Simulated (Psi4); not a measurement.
# MgF2 (SMILES [F][Mg][F]): a chain of runs, part 2 of 2

Psi4 1.11.

### Step 3. Vibrational wavenumbers at MP2/6-31G(d) (density fitting, density fitting for correlation, Cartesian functions) (run 2)

input.in reads:

```
memory 1600 MB

molecule {
  0 1
  Mg     0.000000     0.000000     0.000006
  F      0.000000     0.000000    -1.747386
  F      0.000000     0.000000     1.747380
}

set basis 6-31G*
set t 600.0
set freeze_core true
set rotational_symmetry_number 2

energy_value, wavefunction = freq('mp2', return_wfn=True)
print_variables()
```

Started as:

```sh
psi4 -i input.in -o input.out -n 1
```

input.out (excerpt; [...] marks lines left out):

```text
[...]
  Running in c2v symmetry.
[...]
  Nuclear repulsion =   77.678422269123175
[...]
  Multiplicity = 1
[...]
  Nalpha       = 15
  Nbeta        = 15
[...]
    Number of basis functions: 49
[...]
   @DF-RHF iter   1:  -398.46420164213896   -1.24310e+00   2.06869e-02 DIIS/ADIIS
[...]
  Running in cs symmetry.
[...]
   @DF-RHF iter  12:  -398.60175539179096   -3.97904e-13   5.65370e-11 DIIS
[...]
  @DF-RHF Final Energy:  -398.60175539179096
   => Energetics <=
    Nuclear Repulsion Energy =             77.6784199254915677
    One-Electron Energy =                -715.6417970456066087
    Two-Electron Energy =                 239.3616217283241099
    Total Energy =                       -398.6017553917909595
[...]
 Multipole Moments:
 ------------------------------------------------------------------------------------
     Multipole            Electronic (a.u.)      Nuclear  (a.u.)        Total (a.u.)
 ------------------------------------------------------------------------------------
 L = 1.  Multiply by 2.5417464519 to convert [e a0] to [Debye]
 Dipole X            :          0.0000000            0.0000000            0.0000000
 Dipole Y            :          0.0000000            0.0000000            0.0000000
 Dipole Z            :          0.0000194            0.0000066            0.0000261
 Magnitude           :                                                    0.0000261
[...]
  -Total Gradient:
     Atom            X                  Y                   Z
    ------   -----------------  -----------------  -----------------
       1        0.000000000000     0.000000001952     0.000008139989
       2        0.000000000000    -0.000000001010    -0.000004208481
       3        0.000000000000    -0.000000000942    -0.000003931508
[...]
  ==> Harmonic Vibrational Analysis <==
[...]
  Freq [cm^-1]                 143.2182            143.2183            589.1290
[...]
  IR activ [km/mol]            149.3509            149.3509             0.0000
[...]
  Freq [cm^-1]                 927.2528
[...]
  IR activ [km/mol]            155.6271
[...]
  Total E_0, Enthalpy at 0 [K]                                                         -398.98315142 [Eh]
[...]
  Total H, Enthalpy at  600.00 [K]                                                     -398.97193955 [Eh]
[...]
  Total G, Gibbs energy at  600.00 [K]                                                 -399.03759147 [Eh]
[...]
```

On the terminal:

```text
Warning: used thermodynamics relations inappropriate for low-frequency modes: ['143.2182' '143.2183' '589.1290']
```

Wall time 5.7 s (1 thread of AMD EPYC 9R45 (Zen 5), shared host); peak memory 0.22 GiB.

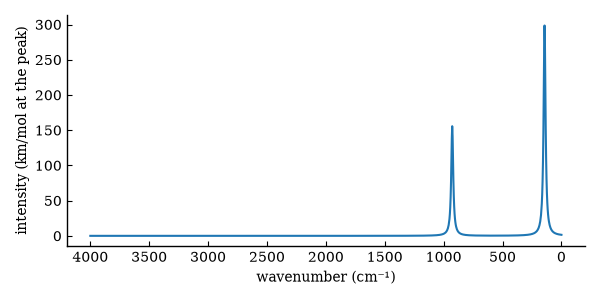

Harmonic infrared spectrum, unscaled, lines broadened by 10 cm⁻¹.

### Step 4. A single-point energy at MP2/def2-TZVPP (density fitting, density fitting for correlation) (run 3)

job.in reads:

```
memory 1600 mb

molecule {
  0 1
  Mg    -0.001976    -0.001140    -0.000024
  F     -0.017225    -0.020592     1.747194
  F      0.014883     0.019238    -1.747198
}

set basis def2-TZVPP
set num_frozen_docc 3

E = energy("mp2")
```

Started as:

```sh
psi4 job.in job.out -n 1
```

job.out (excerpt; [...] marks lines left out):

```text
[...]
  Running in cs symmetry.
[...]
  Nuclear repulsion =   77.678402191316295
[...]
  Multiplicity = 1
[...]
  Nalpha       = 15
  Nbeta        = 15
[...]
    Number of basis functions: 94
[...]
   @DF-RHF iter   1:  -398.56208349789483   -1.21796e+00   9.30524e-03 DIIS/ADIIS
[...]
   @DF-RHF iter  10:  -398.70663232036247   -2.89901e-12   6.57196e-09 DIIS
[...]
    Orbital Energies [Eh]
    ---------------------
    Doubly Occupied:
       1Ap   -49.061161     2Ap   -26.203757     3Ap   -26.203755
       4Ap    -3.804253     1App   -2.326564     5Ap    -2.326564
       6Ap    -2.326395     7Ap    -1.477473     8Ap    -1.471331
       9Ap    -0.606855    10Ap    -0.586814    11Ap    -0.570102
       2App   -0.570102     3App   -0.569261    12Ap    -0.569261
[...]
  @DF-RHF Final Energy:  -398.70663232036247
   => Energetics <=
    Nuclear Repulsion Energy =             77.6784021913162945
    One-Electron Energy =                -715.4227737570919317
    Two-Electron Energy =                 239.0377392454131495
    Total Energy =                       -398.7066323203624734
[...]
 Multipole Moments:
 ------------------------------------------------------------------------------------
     Multipole            Electronic (a.u.)      Nuclear  (a.u.)        Total (a.u.)
 ------------------------------------------------------------------------------------
 L = 1.  Multiply by 2.5417464519 to convert [e a0] to [Debye]
 Dipole X            :          0.0020515            0.0006861            0.0027376
 Dipole Y            :         -0.0000515           -0.0000163           -0.0000678
 Dipole Z            :          0.0000000            0.0000000            0.0000000
 Magnitude           :                                                    0.0027384
[...]
```

Run time: 1 s. Hardware: 1 thread of AMD EPYC 9R45 (Zen 5), shared host; peak memory 0.21 GiB.

### Step 5. Outcome

The summary covers parts 1 to 2.

| quantity | value |
| --- | --- |
| run 1, MP2/6-31G*: total energy at the end | -398.98726 Eh |
| run 1, MP2/6-31G*: correlation energy (7 core orbitals frozen) | -385.5 mEh |
| run 2, MP2/6-31G*: correlation energy | -385.5 mEh |
| run 2, MP2/6-31G*: lowest harmonic wavenumber | 143 cm⁻¹ |
| run 2, MP2/6-31G*: highest harmonic wavenumber | 927 cm⁻¹ |
| run 2, MP2/6-31G*: zero-point energy | 10.8 kJ/mol |
| run 2, MP2/6-31G*: ideal-gas entropy at 600 K (symmetry number 2 as used) | 68.7 cal/(mol K) |
| run 3, MP2/def2-TZVPP: total energy | -399.41599 Eh |
| run 3, MP2/def2-TZVPP: HOMO energy (Hartree–Fock orbitals) | -15.49 eV |
| run 3, MP2/def2-TZVPP: LUMO energy (Hartree–Fock orbitals) | 0.36 eV |
| run 3, MP2/def2-TZVPP: HOMO–LUMO gap (Hartree–Fock orbitals) | 15.85 eV |
| run 3, MP2/def2-TZVPP: correlation energy (3 core orbitals frozen) | -709.4 mEh |

In words: The optimisation (run 1, MP2/6-31G*) took 6 steps and changed the energy by -0.066 eV. All 4 modes (run 2, MP2/6-31G*) are real, so the shape is a minimum at this level.
